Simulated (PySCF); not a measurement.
# SiH3 (silyl radical): U-wB97X-V/6-31G

Aim: the vertical doublet–quartet gap of SiH3 (silyl radical) at U-wB97X-V/6-31G, from 2 runs. Input form: a Python script.

The results are computed with PySCF 2.14.0.

9 further runs of the same task are left out: 2 that didn't finish, 7 set aside as unsound or not needed.

**Experimental background.**

The silyl radical is a pyramid of $C_{3v}$ symmetry with three Si–H bonds and an unpaired electron in a silicon orbital of mixed 3s and 3p character; the values below are compiled ones from reference works. The 3p part of that orbital appears in ESR of the radical isolated in krypton, where the $^{29}\mathrm{Si}$ anisotropic coupling constant $B$ has a magnitude of $24$ G [5]. The isotropic $^{1}\mathrm{H}$ coupling of the matrix-trapped radical is $8.1$ G [6]. In krypton the radical rotates, and the observed $g_\perp = 2.005$ and $g_\parallel = 2.007$ [5] are motional averages, not the principal values of a fixed molecule.

The pyramid inverts through a planar form, and its umbrella mode $\nu_2$ ($A_1$) lies at $727.9\ \mathrm{cm^{-1}}$ in the gas [4]. This is an anharmonic interval in a double-well potential, so a harmonic frequency computed at the pyramidal minimum should lie above it.

For the energy of the bonds, the enthalpy of formation of the gas at $298$ K is given as $205.4 \pm 13$ kJ/mol [1] and as $200.4 \pm 2.5$ kJ/mol [2], which agree within their uncertainties. The $\mathrm{H_2Si{-}H}$ dissociation energy is listed as $268$ kJ/mol [3], which is low against the usual value of about $290$ kJ/mol and is doubtful as a benchmark. Adding an electron to the half-filled orbital releases $1.406$ eV, the electron affinity [3].

Sources

[1] a printed reference work, on heats of formation of free radicals
[2] a printed reference work, on enthalpies of formation of free radicals
[3] a printed reference work, on structure and properties of AH3 type molecules
[4] a printed reference work, on vibrational frequencies of pyramidal XH3 molecules
[5] a printed reference work, on ESR of matrix-isolated Group IV hydride radicals
[6] a printed reference work, on EPR hyperfine couplings of small inorganic radicals

The runs below aren't set against these values.

### 1 Starting point

The species is SiH3 (4 atoms), meant as a doublet with charge 0. SMILES: `[SiH3]`. Geometry: relaxed at PBE0-D4/def2-TZVP.

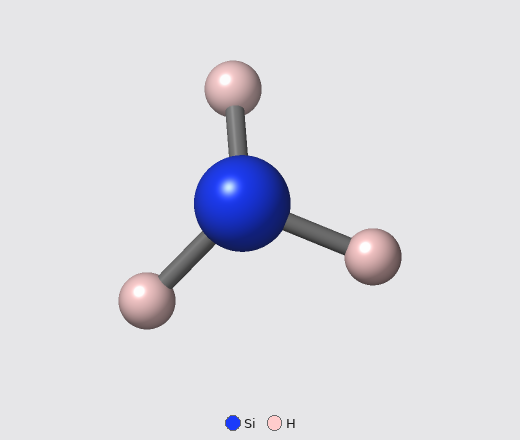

Viewed from a chosen angle; silicon blue, hydrogen pink.

### 2 A single-point energy at U-wB97X-V/6-31G

File start.xyz:

```xyz
4

Si     0.293780    -0.026900    -0.164030
H      0.559150     0.665300     1.123900
H     -0.224040    -1.401650     0.060130
H     -0.628890     0.763250    -1.019990
```

File input.py:

```python
# [SiH3]
from pyscf import gto, dft

system = gto.M(
    atom='start.xyz',
    spin=1,
    basis='6-31g',
    verbose=3,
    max_memory=1860,
)

myscf = dft.UKS(system, xc='wb97x-v')
myscf.grids.level = 5
myscf.conv_tol = 1e-10
myscf.nlcgrids.level = 1
myscf.kernel()
if not myscf.converged:
    myscf = myscf.newton().run(myscf.mo_coeff, myscf.mo_occ)

etot = myscf.e_tot
print(f'total energy: {etot:.8f} hartree')
```

On the command line:

```console
$ OMP_NUM_THREADS=1 python input.py
```

Standard output:

```text
converged SCF energy = -291.128088816128  <S^2> = 0.75091506  2S+1 = 2.0009149
total energy: -291.12808882 hartree
```

It took 12 s on 1 thread of Arm Neoverse V1, shared host; peak memory 0.19 GiB.

### 3 The quartet, same level

File input.xyz:

```xyz
4
H3Si
Si     0.293780    -0.026900    -0.164030
H      0.559150     0.665300     1.123900
H     -0.224040    -1.401650     0.060130
H     -0.628890     0.763250    -1.019990
```

File run.py:

```python
from pyscf import gto, dft

mol = gto.M(
    atom='input.xyz',
    spin=3,
    basis='6-31g',
    max_memory=1860,
    verbose=3,
)

myscf = dft.UKS(mol, xc='wb97x-v')
myscf.conv_tol = 1e-10
myscf.grids.level = 5
myscf.nlcgrids.level = 1
myscf.kernel()
if not myscf.converged:
    myscf = myscf.newton().run(myscf.mo_coeff, myscf.mo_occ)

energy = myscf.e_tot
print('Final energy', energy)
```

On the command line:

```console
$ OMP_NUM_THREADS=1 python run.py
```

Standard output:

```text
WARN: HOMO 0.114950067362888 >= LUMO -0.399098924590608

WARN: HOMO -0.123952619546022 >= LUMO -0.279604415337097

WARN: HOMO -0.109075443625527 >= LUMO -0.226273835885352

WARN: HOMO -0.111755942441977 >= LUMO -0.216676093343251

WARN: HOMO -0.115147366668658 >= LUMO -0.209789196759167

WARN: HOMO -0.124235878401348 >= LUMO -0.195319859843661

WARN: HOMO -0.113491840091315 >= LUMO -0.196428045428839

WARN: HOMO -0.11845831776758 >= LUMO -0.192662075485557

WARN: HOMO -0.116906003999252 >= LUMO -0.193040193578349

WARN: HOMO -0.118101755003594 >= LUMO -0.192259895141669

WARN: HOMO -0.11763756207014 >= LUMO -0.192459048647871

WARN: HOMO -0.117977095942739 >= LUMO -0.192426276065836

WARN: HOMO -0.118199588617663 >= LUMO -0.192327080059658

WARN: HOMO -0.118129241127172 >= LUMO -0.192379122572906

WARN: HOMO -0.118149036476789 >= LUMO -0.192363219976817

WARN: HOMO -0.118133660639779 >= LUMO -0.192369718190003

WARN: HOMO -0.11813450492342 >= LUMO -0.192368006813213

WARN: HOMO -0.118134153232994 >= LUMO -0.192368992677687

WARN: HOMO -0.118134142735425 >= LUMO -0.192369037267056

converged SCF energy = -290.781078991278  <S^2> = 3.750964  2S+1 = 4.000482
Final energy -290.7810789912781
```

It took 20 s on 1 thread of Arm Neoverse V1, shared host; peak memory 0.19 GiB.

### 4 Summary of results

At U-wB97X-V/6-31G:

| quantity | value |
| --- | --- |
| doublet: total energy | -291.12809 Eh |
| doublet: dipole moment | 0.01 D |
| doublet: HOMO energy (highest over α and β) | -8.50 eV |
| doublet: LUMO energy (lowest over α and β) | -0.76 eV |
| doublet: ⟨S²⟩ | 0.751 |
| quartet: total energy | -290.78108 Eh |
| quartet: dipole moment | 1.43 D |
| quartet: HOMO energy (highest over α and β) | -3.21 eV |
| quartet: ⟨S²⟩ | 3.751 |
| vertical energy of the quartet above the doublet | 9.443 eV |

In words: At this shape the quartet lies 9.44 eV (911 kJ/mol) above the doublet. Mulliken charges (doublet) run from -0.10 on H2 to +0.31 on Si1; they depend strongly on the basis.
